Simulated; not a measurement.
# One shape, several levels: SiF2 (SMILES F[Si]F)

We compute a comparison of 6 runs (PBE0/STO-3G, SVWN5/STO-3G, UB3LYP/STO-3G, UPBE0/STO-3G, CCSD/STO-3G, CCSD(T)/STO-3G) of SiF2. 

The calculation is run with an electronic-structure code.

41 further runs of the same task are left out: 3 that didn't finish, 38 set aside as unsound or not needed.

**Experimental background.**

The species is the free difluorosilylene molecule, with a singlet ground state, X ¹A₁. All values are taken from reference works.

Geometry offers the most direct comparison. Microwave spectroscopy gives an equilibrium Si–F distance of 1.590 Å and an equilibrium F–Si–F angle of 100.8° [5], which correspond to the minimum of a calculated potential surface. The effective r₀ angle is 101.0° [4]. The rotational constants A₀ = 1.021, B₀ = 0.294 and C₀ = 0.228 cm⁻¹ [4] belong to the ground vibrational level, so constants computed from a static geometry differ from them by vibrational averaging.

For the gas, the symmetric stretch is given as 853 cm⁻¹ and the bend as 344 cm⁻¹ [3]. A second compilation puts the bend at 345 cm⁻¹, listed with matrix data but possibly from gas-phase work, and the symmetric and antisymmetric stretches of the matrix-isolated molecule at 851.5 and 864.6 cm⁻¹ [2]. These are observed fundamentals. Harmonic frequencies should lie above them, by roughly 10 cm⁻¹ for the stretches and less for the bend. The matrix values also contain a shift due to the host, which a calculation on the free molecule leaves out.

The electric dipole moment of the singlet is 1.23 ± 0.02 D [1].

Two excited states have r₀ structures from electronic spectroscopy. The triplet ³B₁ has a bond length of 1.586 Å and an angle of 113.1°, and the singlet ¹B₁ has 1.601 Å and 115.9° [3]. The origin T₀₀ of the triplet lies 26319.478 cm⁻¹ above the ground state [3]. It connects the lowest vibrational levels of the two states, so its counterpart is the adiabatic energy difference corrected for the change in zero-point energy, not the vertical excitation energy. The singlet A ¹B₁ is excited from the ground state at 225 nm in laser-induced fluorescence on fluorine-containing plasmas [6]. That wavelength marks a vibronic transition and is likewise no measure of the vertical energy.

The enthalpy of formation is much less settled. The values for the gas are −638 ± 6 kJ/mol at 298 K [9], −619 ± 17 kJ/mol from tensimetric work [7], −587.85 kJ/mol [8] and −582 kJ/mol from transpiration measurements [7]. The first two agree within their uncertainties. The last two are older values and carry less weight. With 56 kJ/mol between the extremes, the set can expose a gross error in a computed enthalpy but cannot rank good methods.

The first ionisation energy of 11.29 ± 0.1 eV, from retarding-potential-difference electron impact [10], is an old threshold. Later values are lower, near 10.8 eV, and it is a poor target for calculation.

Sources

[1] a printed reference work, on gas-phase electric dipole moments of inorganic molecules
[2] a printed reference work, on vibrational frequencies of triatomic metal halides
[3] a printed reference work, on spectroscopy of triatomic heavy carbene analogs
[4] a printed reference work, on rotational constants and geometry of small molecules
[5] a printed reference work, on gas-phase molecular structures of inorganic molecules
[6] a printed reference work, on laser-induced fluorescence detection of plasma species
[7] a printed reference work, on structures and heats of formation of silylenes
[8] a printed reference work, on thermochemical and exergy tables of inorganic chemicals
[9] a printed reference work, on enthalpies of formation of free radicals
[10] a printed reference work, on ionization and appearance potentials of silicon compounds

The runs below aren't set against these values.

**1. The molecule**

SiF2 has 3 atoms, charge 0, and is taken as a singlet. As SMILES, `F[Si]F`. The F3–Si2 distance was set to 4.004 Å, away from the relaxed value. At this shape a bond of the SMILES string is far longer than usual.

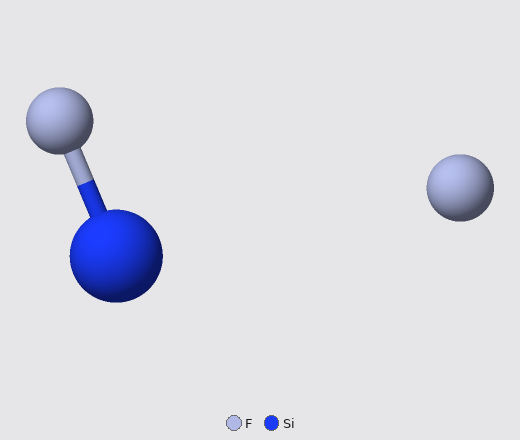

The structure, seen from a chosen angle (fluorine light blue, silicon blue).

**2. A single-point energy at PBE0/STO-3G (run 1)**

Input file run.yaml:

```yaml
crystal:
  periodic: [false, false, false]
  atoms:
    - {symbol: F, position_ang: [-1.368955, 2.977805, -0.416802]}
    - {symbol: Si, position_ang: [-2.130155, 1.684605, -0.976302]}
    - {symbol: F, position_ang: [0.428600, -1.200400, 0.100700]}
basis:
  gaussian: {orbitals: STO-3G}
hamiltonian: {xc: pbe0}
accuracy: high
```

The run is started by

```
$ dft run run.yaml --threads 1 --pin off --max-ram 2610MiB --events-out events.jsonl --progress --plain --runs-dir runs
```

What it wrote:

```text
Warning: RAYON_NUM_THREADS=1 ignored (pool sized by the plan → 1); use --threads N
Functional definition: PBE0
  name "PBE0"
  parameter a = 0.25
  parameter kappa = 0.804
  parameter beta = 0.06672455060314922
  exchange = (1 - a)*pbe_x(kappa = kappa, mu = beta*pi^2/3) + a*exact_x
  correlation = pbe_c(beta = beta)
298 factors; integrals over basis functions are off by at most 2.5e-8 eV
mean field evaluation 1: about -13117.5787 eV, gradient 1.7e1 eV
mean field evaluation 2: about -12735.1150 eV, gradient 7.3e0 eV
mean field evaluation 4: about -13113.7012 eV, gradient 4.2e1 eV
mean field evaluation 8: about -13125.7232 eV, gradient 1.2e0 eV
mean field evaluation 16: about -13125.7443 eV, gradient 1.5e-8 eV
mean field evaluation 32: about -13125.7140 eV, gradient 3.9e-1 eV
mean field -13125.74427435 eV, -482.3622051334 hartree, gradient 1.8e-8 eV, S^2 0.000000; 4 other end points of the search recorded, 0 dependent functions left out
reference -13125.74427534 eV, -482.3622051699 hartree; 16, 16 occupied and 3, 3 virtual orbitals, 298 factors
Total energy: -13125.74427534 eV, -482.3622051699 hartree
```

Wall time 1.4 s (1 thread of Arm Neoverse V1, shared host).

**3. The energy at SVWN5/STO-3G (run 2)**

run.yaml, as its differences from that of step 2:

```diff
@@ -8,3 +8,3 @@
   gaussian: {orbitals: STO-3G}
-hamiltonian: {xc: pbe0}
+hamiltonian: {xc: {name: SVWN5}}
 accuracy: high
```

The run is started by

```
$ dft run run.yaml --threads 1 --pin off --max-ram 2610MiB --events-out events.jsonl --progress --plain --runs-dir runs
```

What it wrote (excerpt; [...] marks lines left out):

```text
Warning: RAYON_NUM_THREADS=1 ignored (pool sized by the plan → 1); use --threads N
Functional definition: SVWN5
  name "SVWN5"
[...]
298 factors; integrals over basis functions are off by at most 2.5e-8 eV
[...]
mean field -13066.63159476 eV, -480.1898542265 hartree, gradient 2.3e-8 eV, S^2 0.000000; 8 other end points of the search recorded, 0 dependent functions left out
reference -13066.63159603 eV, -480.1898542730 hartree; 16, 16 occupied and 3, 3 virtual orbitals, 298 factors
Total energy: -13066.63159603 eV, -480.1898542730 hartree
```

Wall time 2.9 s (1 thread of Arm Neoverse V1, shared host).

**4. A single-point energy at UB3LYP/STO-3G (run 3)**

Input file molecule.yaml:

```yaml
crystal:
  periodic: [false, false, false]
  atoms:
    - {symbol: F, position_ang: [-1.368955, 2.977805, -0.416802]}
    - {symbol: Si, position_ang: [-2.130155, 1.684605, -0.976302]}
    - {symbol: F, position_ang: [0.428600, -1.200400, 0.100700]}
basis:
  gaussian:
    orbitals: STO-3G
hamiltonian:
  xc: {name: B3LYP}
accuracy: high
magnetization:
  spin_polarized: true
  initial_magnetization: 0
```

The run is started by

```
$ dft run molecule.yaml --threads 1 --pin off --max-ram 2610MiB --events-out events.jsonl --progress --plain --runs-dir runs
```

What it wrote:

```text
Warning: RAYON_NUM_THREADS=1 ignored (pool sized by the plan → 1); use --threads N
Functional definition: B3LYP
  name "B3LYP"
  parameter a0 = 0.2
  parameter ax = 0.72
  parameter ac = 0.81
  exchange = (1 - a0 - ax)*slater_x + ax*b88_x + a0*exact_x
  correlation = (1 - ac)*vwn_rpa_c + ac*lyp_c
298 factors; integrals over basis functions are off by at most 2.5e-8 eV
mean field evaluation 1: about -13124.7225 eV, gradient 1.2e1 eV
mean field evaluation 2: about -12741.1929 eV, gradient 5.2e0 eV
mean field evaluation 4: about -13120.2536 eV, gradient 3.1e1 eV
mean field evaluation 8: about -13132.7645 eV, gradient 6.3e0 eV
mean field evaluation 16: about -13134.8426 eV, gradient 1.4e0 eV
mean field evaluation 32: about -13134.9246 eV, gradient 2.4e-8 eV
mean field evaluation 64: about -13134.9248 eV, gradient 3.9e-2 eV
mean field -13134.92463884 eV, -482.6995773056 hartree, gradient 4.5e-8 eV, S^2 0.930019; 6 other end points of the search recorded, 0 dependent functions left out
reference -13134.92466110 eV, -482.6995781237 hartree; 16, 16 occupied and 3, 3 virtual orbitals, 298 factors
Total energy: -13134.92466110 eV, -482.6995781237 hartree
```

Wall time 6 s (1 thread of Arm Neoverse V1, shared host); peak memory 0.12 GiB.

Runs 4 to 5 aren't shown in full; the table further down has their settings and results.

**5. The energy at CCSD(T)/STO-3G (run 6)**

Input file input.yaml:

```yaml
crystal:
  periodic: [false, false, false]
  atoms:
    - symbol: F
      position_ang: [-1.368955, 2.977805, -0.416802]
    - symbol: Si
      position_ang: [-2.130155, 1.684605, -0.976302]
    - symbol: F
      position_ang: [0.428600, -1.200400, 0.100700]
basis:
  gaussian:
    orbitals: STO-3G
correlation:
  method: ccsd_t
  frozen_orbitals: {F: 1, Si: 5}
accuracy: high
scf:
  omitted_lower_state_checks: [cluster_reference, increment]
```

The run is started by

```
$ dft run input.yaml --threads 1 --pin off --max-ram 2610MiB --events-out events.jsonl --progress --plain --runs-dir runs
```

What it wrote:

```text
Warning: RAYON_NUM_THREADS=1 ignored (pool sized by the plan → 1); use --threads N
[... 14 lines left out ...]
7 core orbitals not correlated: weight in the atoms' cores, before any rotation towards them, 1.000 or more for the frozen orbitals, at most 0.000 for the correlated occupied ones
[... 97 lines left out ...]
WARN: these amplitudes may be one of several solutions (largest doubles amplitude 1.11, level shift 16.68 eV)
Total energy: -13105.47276207 eV, -481.6172407975 hartree
Checks for a lower state left out: cluster_reference, increment
```

It took 0.36 s on 1 thread of Arm Neoverse V1, shared host.

**6. The series**

```csv
run,level,frozen core orbitals,energy (Eh),wall time
1,PBE0/STO-3G,–,-482.362205,1.4 s
2,SVWN5/STO-3G,–,-480.189854,2.9 s
3,UB3LYP/STO-3G,–,-482.699578,6 s
4,UPBE0/STO-3G,–,-482.439778,7.5 s
5,CCSD/STO-3G,7,-481.600841,0.34 s
6,CCSD(T)/STO-3G,7,-481.617241,0.36 s
```

**7. Outcome**

| quantity | value |
| --- | --- |
| run 6: total energy | -481.61724 Eh |
| run 6: correlation energy (7 core orbitals frozen) | -310.9 mEh |
| run 6: (T) correction | -16.40 mEh |
| run 6: T1 diagnostic | 0.109 |

What this shows: Totals of different functionals can't be ranked against each other. In runs 5, 6 the T1 diagnostic is large, so a single reference may not serve. In runs 5, 6 the log says that unrestricted orbitals would lower the reference, so the values rest on an unstable closed-shell determinant (other closed-shell runs at this shape may share the fault). In runs 1, 2, 3, 4, 5, 6 the basis is minimal, so the values are rough. In runs 1, 2, 5, 6 a closed-shell determinant meets a far-stretched bond, which it describes badly. Spin contamination of the reference: run 4 ⟨S²⟩ = 0.97, run 3 ⟨S²⟩ = 0.93. Where it is this large, the reference is a mixture of spin states, and values that rest on it are in doubt. All runs together took 19 s, the longest 7.5 s.
